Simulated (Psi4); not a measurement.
# A workflow on MgF2 (SMILES [F][Mg][F])

Aim: a geometry optimisation (TPSS/6-311G**), then vibrational wavenumbers, then a single-point energy (MP2/cc-pVTZ) of MgF2. 

The results are computed with Psi4 1.11.

**Experimental background.**

All the values below are compiled ones from reference works, and they serve as general checks rather than fine tests.

The standard enthalpy of formation of the gas from the elements is given as −723.5 kJ/mol [1]. An older compiled value, −182.9 kcal/mol at 298.15 K [2], is about 40 kJ/mol more negative. The first is the better reference, since it lies close to the modern value of about −174 kcal/mol and the second does not.

The mean Mg–F bond energy is listed as 131.3 kcal/mol [5]. This is half the energy of separating the molecule into atoms, not the energy needed to remove the first fluorine. It is also an old figure, some 8 kcal/mol above what modern thermochemistry gives.

The Mg–F bond length is 177 pm in the isolated molecule [6], an older value from electron diffraction at high temperature. It is suited only to a check to within a few picometres, and thermal motion makes it longer than the calculated equilibrium distance.

Two sets of vibrational frequencies refer to molecules held in a matrix. One, listed for a linear molecule, has the symmetric stretch at 550, the bend at 249 and the antisymmetric stretch at 842 cm⁻¹ [3]. The other, listed for a bent molecule, has 477, 240 and 840 cm⁻¹ [4]. The bent geometry, the 477 cm⁻¹ assignment and the assignment of the bend have all been disputed, so the antisymmetric stretch is the most useful of the three for comparison. Anharmonicity and the interaction with the matrix both tend to place its observed band below the harmonic frequency calculated for the free molecule.

Sources

[1] a printed reference work, on thermodynamic data and electrode potentials of magnesium compounds
[2] a printed reference work, on thermodynamic tables of gaseous halides and elements
[3] a printed reference work, on vibrational frequencies of triatomic metal halide molecules
[4] a printed reference work, on vibrational frequencies of triatomic metal halides
[5] a printed reference work, on polar covalence and bond energies of gaseous halides
[6] a printed reference work, on bonding and geometry of period 3 fluorides

This is context; the session makes no direct comparison.

### Step 1. The molecule

MgF2 has 3 atoms, charge 0, and is taken as a singlet. As SMILES, `[F][Mg][F]`. The shape comes from GFN2-xTB, which is rough for such elements, and wasn't checked as a minimum. The run starts from this shape.

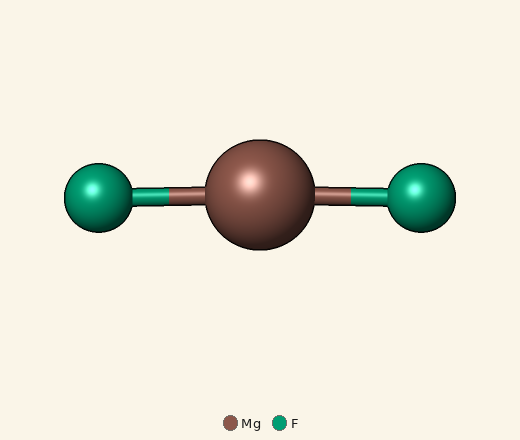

The structure, seen from a chosen angle (magnesium brown, fluorine teal).

### Step 2. A structure relaxation at TPSS/6-311G(d,p) (density fitting) (run 1)

File calc.dat:

```
memory 1600 mb

molecule {
  0 1
  Mg    -0.018430    -0.010600    -0.000130
  F     -0.006380    -0.014050     1.697180
  F      0.024810     0.024640    -1.697050
  units angstrom
  symmetry c1
}

set basis 6-311G**
set geom_maxiter 60

opt('tpss')
```

The run is started by

```console
$ psi4 calc.dat calc.out -n 1
```

calc.out:

```text
[...]
  Running in c1 symmetry.
[...]
  Nuclear repulsion =   79.958779791369665
[...]
  Multiplicity = 1
[...]
  Nalpha       = 15
  Nbeta        = 15
[...]
    Number of basis functions: 62
[...]
   @DF-RKS iter   1:  -399.70207434111512   -5.00707e-01   1.56028e-02 DIIS/ADIIS
[...]
   @DF-RKS iter   5:  -399.97434225068071   -5.50244e-11   4.86304e-09 DIIS
[...]
  @DF-RKS Final Energy:  -399.97434225068071
   => Energetics <=
    Nuclear Repulsion Energy =             76.5304000613997744
    One-Electron Energy =                -712.8591820407859814
    Two-Electron Energy =                 273.9808215048536795
    DFT Exchange-Correlation Energy =     -37.6263817761481292
    Empirical Dispersion Energy =           0.0000000000000000
    VV10 Nonlocal Energy =                  0.0000000000000000
    Total Energy =                       -399.9743422506807065
[...]
  -Total Gradient:
     Atom            X                  Y                   Z
    ------   -----------------  -----------------  -----------------
       1        0.000015588356    -0.000006449038    -0.000000000000
       2       -0.000005405561     0.000006110029    -0.000000000000
       3       -0.000005482642     0.000000283979     0.000000000000
[...]
    Final optimized geometry and variables:
    Molecular point group: c1
    Full point group: Cs
    Geometry (in Angstrom), charge = 0, multiplicity = 1:
    MG           0.000456719377    -0.000011007757     0.000000000000
    F            0.023914089920     1.773436933375    -0.000000000000
    F           -0.024490687501    -1.773423036338    -0.000000000000
    Psi4 run time: 0:00:23.27
[...]
```

On the terminal:

```text
Optimizer: Optimization complete!
```

Run time: 25 s. Hardware: 1 thread of Intel Xeon Platinum 8559C (Emerald Rapids), shared host; peak memory 0.46 GiB.

The path in brief:

| step | energy from the first frame kept (eV) | largest force (eV/Å) |
| --- | --- | --- |
| 0 | 0.0000 | 1.9414 |
| 1 | -0.1268 | 0.4948 |
| 2 | -0.1371 | 0.0804 |
| 3 | -0.1374 | 0.0230 |
| 4 | -0.1374 | 0.0200 |
| 5 | -0.1375 | 0.0095 |
| 6 | -0.1376 | 0.0009 |

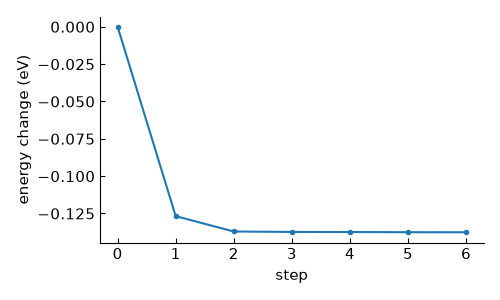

Energy along the run.

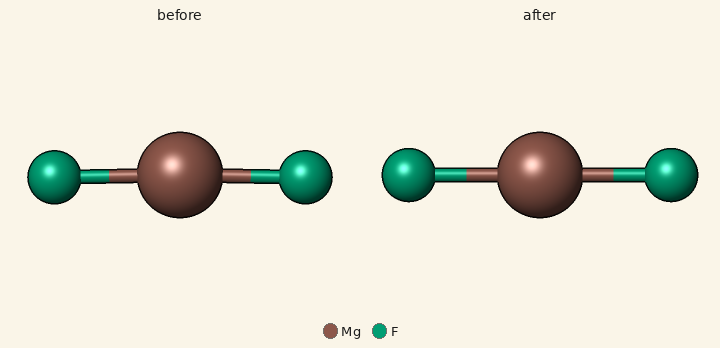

Before and after, at one scale.

After the run. Bond lengths: Mg1–F2 1.774 Å, Mg1–F3 1.774 Å. Angles: F2–Mg1–F3 180.0°.

### Step 3. Vibrational wavenumbers at TPSS/6-311G(d,p) (density fitting) (run 2)

File f2mg.dat:

```
memory 1600 MB

molecule m {
  0 1
  Mg     0.000000     0.000000     0.000005
  F      0.000000     0.000000    -1.773598
  F      0.000000     0.000000     1.773593
  symmetry c1
}

set {
  basis 6-311G**
  t 400.0
  rotational_symmetry_number 2
}

frequency("tpss")
```

The run is started by

```console
$ psi4 -n 1 f2mg.dat f2mg.out
```

f2mg.out:

```text
[...]
  Running in c1 symmetry.
[...]
  Nuclear repulsion =   76.530389561147928
[...]
  Multiplicity = 1
[...]
  Nalpha       = 15
  Nbeta        = 15
[...]
    Number of basis functions: 62
[...]
   @DF-RKS iter   1:  -399.71394000119733   -5.42088e-01   1.52867e-02 ADIIS/DIIS
[...]
   @DF-RKS iter  11:  -399.97434236665060   -9.66338e-13   1.00636e-09 DIIS
[...]
  @DF-RKS Final Energy:  -399.97434236665060
   => Energetics <=
    Nuclear Repulsion Energy =             76.5489155779671222
    One-Electron Energy =                -712.8962184346988806
    Two-Electron Energy =                 273.9995516724303570
    DFT Exchange-Correlation Energy =     -37.6265911823492161
    Empirical Dispersion Energy =           0.0000000000000000
    VV10 Nonlocal Energy =                  0.0000000000000000
    Total Energy =                       -399.9743423666506033
[...]
  -Total Gradient:
     Atom            X                  Y                   Z
    ------   -----------------  -----------------  -----------------
       1        0.000000000000     0.000000000000     0.000006017601
       2        0.000000000000    -0.000000000000     0.000169963203
       3       -0.000000000000    -0.000000000000    -0.000175990191
[...]
  ==> Harmonic Vibrational Analysis <==
[...]
  Freq [cm^-1]                 132.9771            132.9771            549.0339
[...]
  IR activ [km/mol]            119.3234            119.3234             0.0000
[...]
  Freq [cm^-1]                 872.8535
[...]
  IR activ [km/mol]            92.9630
[...]
  Total E_0, Enthalpy at 0 [K]                                                         -399.97049707 [Eh]
[...]
  Total H, Enthalpy at  400.00 [K]                                                     -399.96350474 [Eh]
[...]
  Total G, Gibbs energy at  400.00 [K]                                                 -400.00409723 [Eh]
[...]
```

On the terminal:

```text
Warning: used thermodynamics relations inappropriate for low-frequency modes: ['132.9771' '132.9771' '549.0339']
```

Wall time 56 s (1 thread of Intel Xeon Platinum 8559C (Emerald Rapids), shared host); peak memory 0.45 GiB.

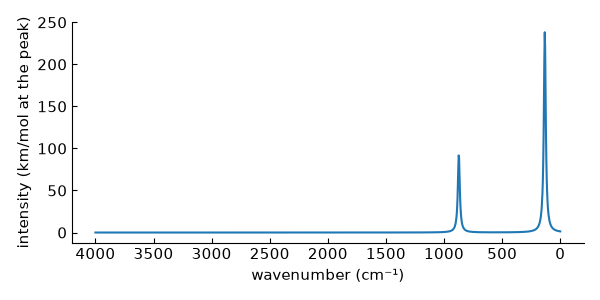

Harmonic infrared spectrum, unscaled, lines broadened by 10 cm⁻¹.

### Step 4. A single-point energy at MP2/cc-pVTZ (density fitting, density fitting for correlation) (run 3)

File job.dat:

```
memory 1.6 GB

molecule geom {
  Mg    -0.001879    -0.001083    -0.000021
  F     -0.017528    -0.020926     1.773402
  F      0.015062     0.019502    -1.773409
}

set globals {
  basis       cc-pVTZ
  freeze_core true
}

energy('mp2')
```

The run is started by

```console
$ psi4 -i job.dat -o job.out -n 1
```

job.out:

```text
[...]
  Running in cs symmetry.
[...]
  Nuclear repulsion =   76.530381408735948
[...]
  Multiplicity = 1
[...]
  Nalpha       = 15
  Nbeta        = 15
[...]
    Number of basis functions: 94
[...]
   @DF-RHF iter   1:  -398.55248545680337   -1.25610e+00   9.40919e-03 DIIS/ADIIS
[...]
   @DF-RHF iter  10:  -398.70026133611361   -5.68434e-13   6.23012e-09 DIIS
[...]
    Orbital Energies [Eh]
    ---------------------
    Doubly Occupied:
       1Ap   -49.060413     2Ap   -26.197644     3Ap   -26.197642
       4Ap    -3.801906     1App   -2.324800     5Ap    -2.324800
       6Ap    -2.321995     7Ap    -1.469865     8Ap    -1.464647
       9Ap    -0.597829    10Ap    -0.578766    11Ap    -0.563357
       2App   -0.563357     3App   -0.561442    12Ap    -0.561442
[...]
  @DF-RHF Final Energy:  -398.70026133611361
   => Energetics <=
    Nuclear Repulsion Energy =             76.5303814087359484
    One-Electron Energy =                -713.2814733526840882
    Two-Electron Energy =                 238.0508306078345413
    Total Energy =                       -398.7002613361136127
[...]
 Multipole Moments:
 ------------------------------------------------------------------------------------
     Multipole            Electronic (a.u.)      Nuclear  (a.u.)        Total (a.u.)
 ------------------------------------------------------------------------------------
 L = 1.  Multiply by 2.5417464519 to convert [e a0] to [Debye]
 Dipole X            :          0.0016096            0.0005503            0.0021599
 Dipole Y            :         -0.0000399           -0.0000129           -0.0000528
 Dipole Z            :          0.0000000            0.0000000            0.0000000
 Magnitude           :                                                    0.0021606
[...]
```

Run time: 2.9 s. Hardware: 1 thread of Intel Xeon Platinum 8559C (Emerald Rapids), shared host; peak memory 0.38 GiB.

### Step 5. Outcome

```
                                                                    quantity             value
                               run 1, TPSS/6-311G**: total energy at the end     -399.97434 Eh
                                         run 1, TPSS/6-311G**: dipole moment            0.00 D
                                           run 1, TPSS/6-311G**: HOMO energy          -8.03 eV
                                           run 1, TPSS/6-311G**: LUMO energy          -2.20 eV
                                         run 1, TPSS/6-311G**: HOMO–LUMO gap           5.82 eV
                            run 2, TPSS/6-311G**: lowest harmonic wavenumber          133 cm⁻¹
                           run 2, TPSS/6-311G**: highest harmonic wavenumber          873 cm⁻¹
                                     run 2, TPSS/6-311G**: zero-point energy       10.1 kJ/mol
run 2, TPSS/6-311G**: ideal-gas entropy at 400 K (symmetry number 2 as used)  63.7 cal/(mol K)
                                            run 3, MP2/cc-pVTZ: total energy     -399.25622 Eh
                     run 3, MP2/cc-pVTZ: HOMO energy (Hartree–Fock orbitals)         -15.28 eV
                     run 3, MP2/cc-pVTZ: LUMO energy (Hartree–Fock orbitals)           0.40 eV
                   run 3, MP2/cc-pVTZ: HOMO–LUMO gap (Hartree–Fock orbitals)          15.67 eV
             run 3, MP2/cc-pVTZ: correlation energy (7 core orbitals frozen)        -556.0 mEh
```

The optimisation (run 1, TPSS/6-311G**) took 7 steps and changed the energy by -0.138 eV. All 4 modes (run 2, TPSS/6-311G**) are real, so the shape is a minimum at this level.
